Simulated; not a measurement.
# SiH4 (silane): r2SCAN0/cc-pVTZ

Aim: the energy change on altering one bond length of SiH4 (silane) at r2SCAN0/cc-pVTZ, from 2 runs. 

The results are computed with an electronic-structure code.

34 further runs of the same task are left out: 34 set aside as unsound or not needed.

**What is known from experiment.**

All values here are for the gas-phase molecule and come from reference works, so they suit general comparison rather than fine tests. The Si–H bond length is given as 1.480 ± 0.005 Å [3], with 1.479 Å [1] and 1.481 Å [2] beside it.

The vibrational fundamentals include the symmetric stretch ν₁ (a₁) at 2187.0 cm⁻¹, the antisymmetric stretch ν₃ (t₂) at 2190.6 cm⁻¹ and the bend ν₄ (t₂) at 914.2 cm⁻¹ [7]. Anharmonicity puts the observed stretches roughly 80 cm⁻¹ below harmonic frequencies, far more than the gap between the two.

The standard enthalpy of formation of the gas is 34.3 kJ/mol [4]; another compilation gives 8.2 kcal/mol at 298.15 K [6], which is the same value within rounding. Relative to a static reaction energy from solid silicon and H₂, zero-point motion raises the enthalpy by about 20 kJ/mol, and thermal terms at room temperature lower it by about 10 kJ/mol.

The first ionisation energy is 11.00 ± 0.02 eV [10]. This corresponds to the adiabatic threshold; vertical ionisation lies more than 1 eV higher, because the cation distorts strongly from the tetrahedral shape.

For the Si 2p core level, Rydberg series limits in soft X-ray absorption lie at 107.2 eV (2p₃/₂) and 107.8 eV (2p₁/₂) [9]. The difference of 0.6 eV is the spin-orbit splitting. Photoelectron spectroscopy gives a Si 2p binding energy of 107.1 eV [12], slightly below both limits.

Gas-kinetic measurements give Arrhenius activation energies for hydrogen abstraction. For attack by CF₃ they are 4.9 kcal/mol with SiH₄ and 6.0 kcal/mol with SiD₄; for CH₃ they are 6.9 and 8.2 kcal/mol [8]. Deuteration thus raises the activation energy by 1.1 and 1.3 kcal/mol, in the direction expected from the lower zero-point energy of the Si–D bond. These are fitted rate parameters, not classical barrier heights.

The remaining values are less secure. The bend ν₂ (e) is listed at 974.6 cm⁻¹ [7], a little above the usual value of about 970 cm⁻¹. Stretching frequencies of 2180 cm⁻¹ (symmetric) and 2183 cm⁻¹ (antisymmetric) [1] are old and several cm⁻¹ too low. A formation enthalpy of 30.54 kJ/mol [5] is likewise an older figure, below the now usual 34 kJ/mol. The average dipole polarizability of 5.44 × 10⁻²⁴ cm³ [11] is unusually high, the usual value being about 4.8 × 10⁻²⁴ cm³.

Sources

[1] a printed reference work, on XH stretching frequencies of simple hydrides
[2] a printed reference work, on equilibrium geometries of small hydride molecules
[3] a printed reference work, on bond lengths and angles of inorganic molecules
[4] a printed reference work, on standard thermodynamic data of inorganic substances
[5] a printed reference work, on standard thermochemical data of inorganic and organic substances
[6] a printed reference work, on standard thermochemical properties of inorganic compounds
[7] a printed reference work, on vibrational frequencies of small polyatomic molecules
[8] a printed reference work, on gas-phase hydrogen abstraction by radicals from silanes
[9] a printed reference work, on synchrotron absorption and photoionization spectroscopy of molecules
[10] a printed reference work, on ionisation energies of gas-phase atoms and small molecules
[11] a printed reference work, on average electric dipole polarizabilities of molecules
[12] a printed reference work, on core-level binding energies from photoelectron spectroscopy

This is context; the session makes no direct comparison.

## Step 1: The molecule

SiH4: 5 atoms, total charge 0, spin state singlet. As SMILES, `[SiH4]`. The coordinates come from a PBE0-D4/def2-TZVP relaxation.

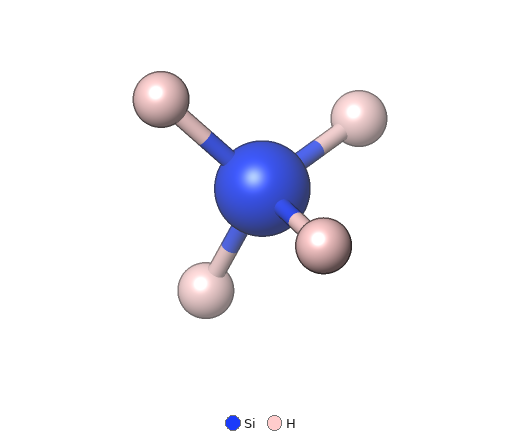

Viewed from a chosen angle; silicon blue, hydrogen pink.

## Step 2: The energy at r2SCAN0/cc-pVTZ

File input.yaml:

```yaml
crystal:
  periodic: [false, false, false]
  atoms:
    - {symbol: Si, position_ang: [-0.000000, 0.000000, -0.000100]}
    - {symbol: H, position_ang: [0.967600, -0.688400, 0.890900]}
    - {symbol: H, position_ang: [-1.331000, 0.044900, 0.656000]}
    - {symbol: H, position_ang: [-0.105100, -0.740300, -1.282600]}
    - {symbol: H, position_ang: [0.468500, 1.383800, -0.264200]}
basis:
  gaussian: {orbitals: cc-pVTZ}
hamiltonian: {xc: {name: r2SCAN0}}
accuracy: high
output: {orbitals: {seedname: orbitals}}
```

The run is started by

```
$ dft run input.yaml --threads 1 --pin off --max-ram 3480MiB --events-out events.jsonl --progress --plain --runs-dir runs
```

Standard output:

```text
Warning: RAYON_NUM_THREADS=1 ignored (pool sized by the plan → 1); use --threads N
Functional definition: r2SCAN0
  name "r2SCAN0"
  parameter a = 0.25
  parameter k0 = 0.174
  parameter k1 = 0.065
  parameter a1 = 4.9479
  exchange = (1 - a)*r2scan_x(k0 = k0, k1 = k1, a1 = a1) + a*exact_x
  correlation = r2scan_c
1521 factors; integrals over basis functions are off by at most 3.1e-9 eV
mean field evaluation 1: about -7941.5661 eV, gradient 7.5e0 eV
mean field evaluation 2: about -7941.7230 eV, gradient 3.1e0 eV
mean field evaluation 4: about -7941.7498 eV, gradient 7.5e-1 eV
mean field evaluation 8: about -7941.7492 eV, gradient 1.2e-2 eV
mean field evaluation 16: about -7941.7492 eV, gradient 3.7e-8 eV
mean field -7941.74922398 eV, -291.8539008704 hartree, gradient 3.7e-8 eV, S^2 0.000000; 0 other end points of the search recorded, 0 dependent functions left out
reference -7941.74922458 eV, -291.8539008924 hartree; 9, 9 occupied and 81, 81 virtual orbitals, 1521 factors
Total energy: -7941.74922458 eV, -291.8539008924 hartree
```

It took 5.7 s on 1 thread of Arm Neoverse V1, shared host; peak memory 0.21 GiB.

## Step 3: The distorted shape

File job.yaml:

```yaml
crystal:
  periodic: [false, false, false]
  atoms:
    - {symbol: Si, position_ang: [-0.374786, -1.106999, 0.211172]}
    - {symbol: H, position_ang: [0.592814, -1.795399, 1.102172]}
    - {symbol: H, position_ang: [-1.705786, -1.062099, 0.867272]}
    - {symbol: H, position_ang: [-0.479886, -1.847299, -1.071328]}
    - {symbol: H, position_ang: [0.468500, 1.383800, -0.264200]}
basis:
  gaussian: {orbitals: cc-pVTZ}
accuracy: high
total_charge: 0
output: {orbitals: {seedname: orbitals}}
hamiltonian: {xc: {name: r2SCAN0}}
```

The run is started by

```
$ dft run job.yaml --threads 1 --pin off --max-ram 3480MiB --events-out events.jsonl --progress --plain --runs-dir runs
```

Standard output, shortened:

```text
Warning: RAYON_NUM_THREADS=1 ignored (pool sized by the plan → 1); use --threads N
[... 8 set-up lines as earlier in the session ...]
1469 factors; integrals over basis functions are off by at most 3.8e-9 eV
mean field evaluation 1: about -7938.1884 eV, gradient 6.5e0 eV
mean field evaluation 2: about -7938.2925 eV, gradient 2.3e0 eV
mean field evaluation 4: about -7938.3183 eV, gradient 4.8e-1 eV
mean field evaluation 8: about -7938.3137 eV, gradient 1.4e-2 eV
mean field evaluation 16: about -7938.3137 eV, gradient 7.6e-7 eV
mean field -7938.31367578 eV, -291.7276468026 hartree, gradient 4.3e-8 eV, S^2 0.000000; 0 other end points of the search recorded, 0 dependent functions left out
reference -7938.31367641 eV, -291.7276468258 hartree; 9, 9 occupied and 81, 81 virtual orbitals, 1469 factors
Total energy: -7938.31367641 eV, -291.7276468258 hartree
```

It took 5.4 s on 1 thread of Arm Neoverse V1, shared host; peak memory 0.21 GiB.

## Step 4: Summary of results

At r2SCAN0/cc-pVTZ:

```
                                                          quantity          value
                                         first shape: total energy  -291.85390 Eh
                                          first shape: HOMO energy      -10.09 eV
                                          first shape: LUMO energy        1.46 eV
                                        first shape: HOMO–LUMO gap       11.55 eV
                                     distorted shape: total energy  -291.72765 Eh
                                      distorted shape: HOMO energy       -7.42 eV
                                      distorted shape: LUMO energy       -2.81 eV
                                    distorted shape: HOMO–LUMO gap        4.61 eV
energy change with the Si1–H5 bond stretched from 1.485 to 2.672 Å       3.436 eV
```

What this shows: With the Si1–H5 bond stretched from 1.485 to 2.672 Å the energy rises by 3.44 eV (331 kJ/mol). The first shape isn't relaxed at this level, so the change isn't measured from a minimum. A restricted reference can't describe the breaking bond well at this length.
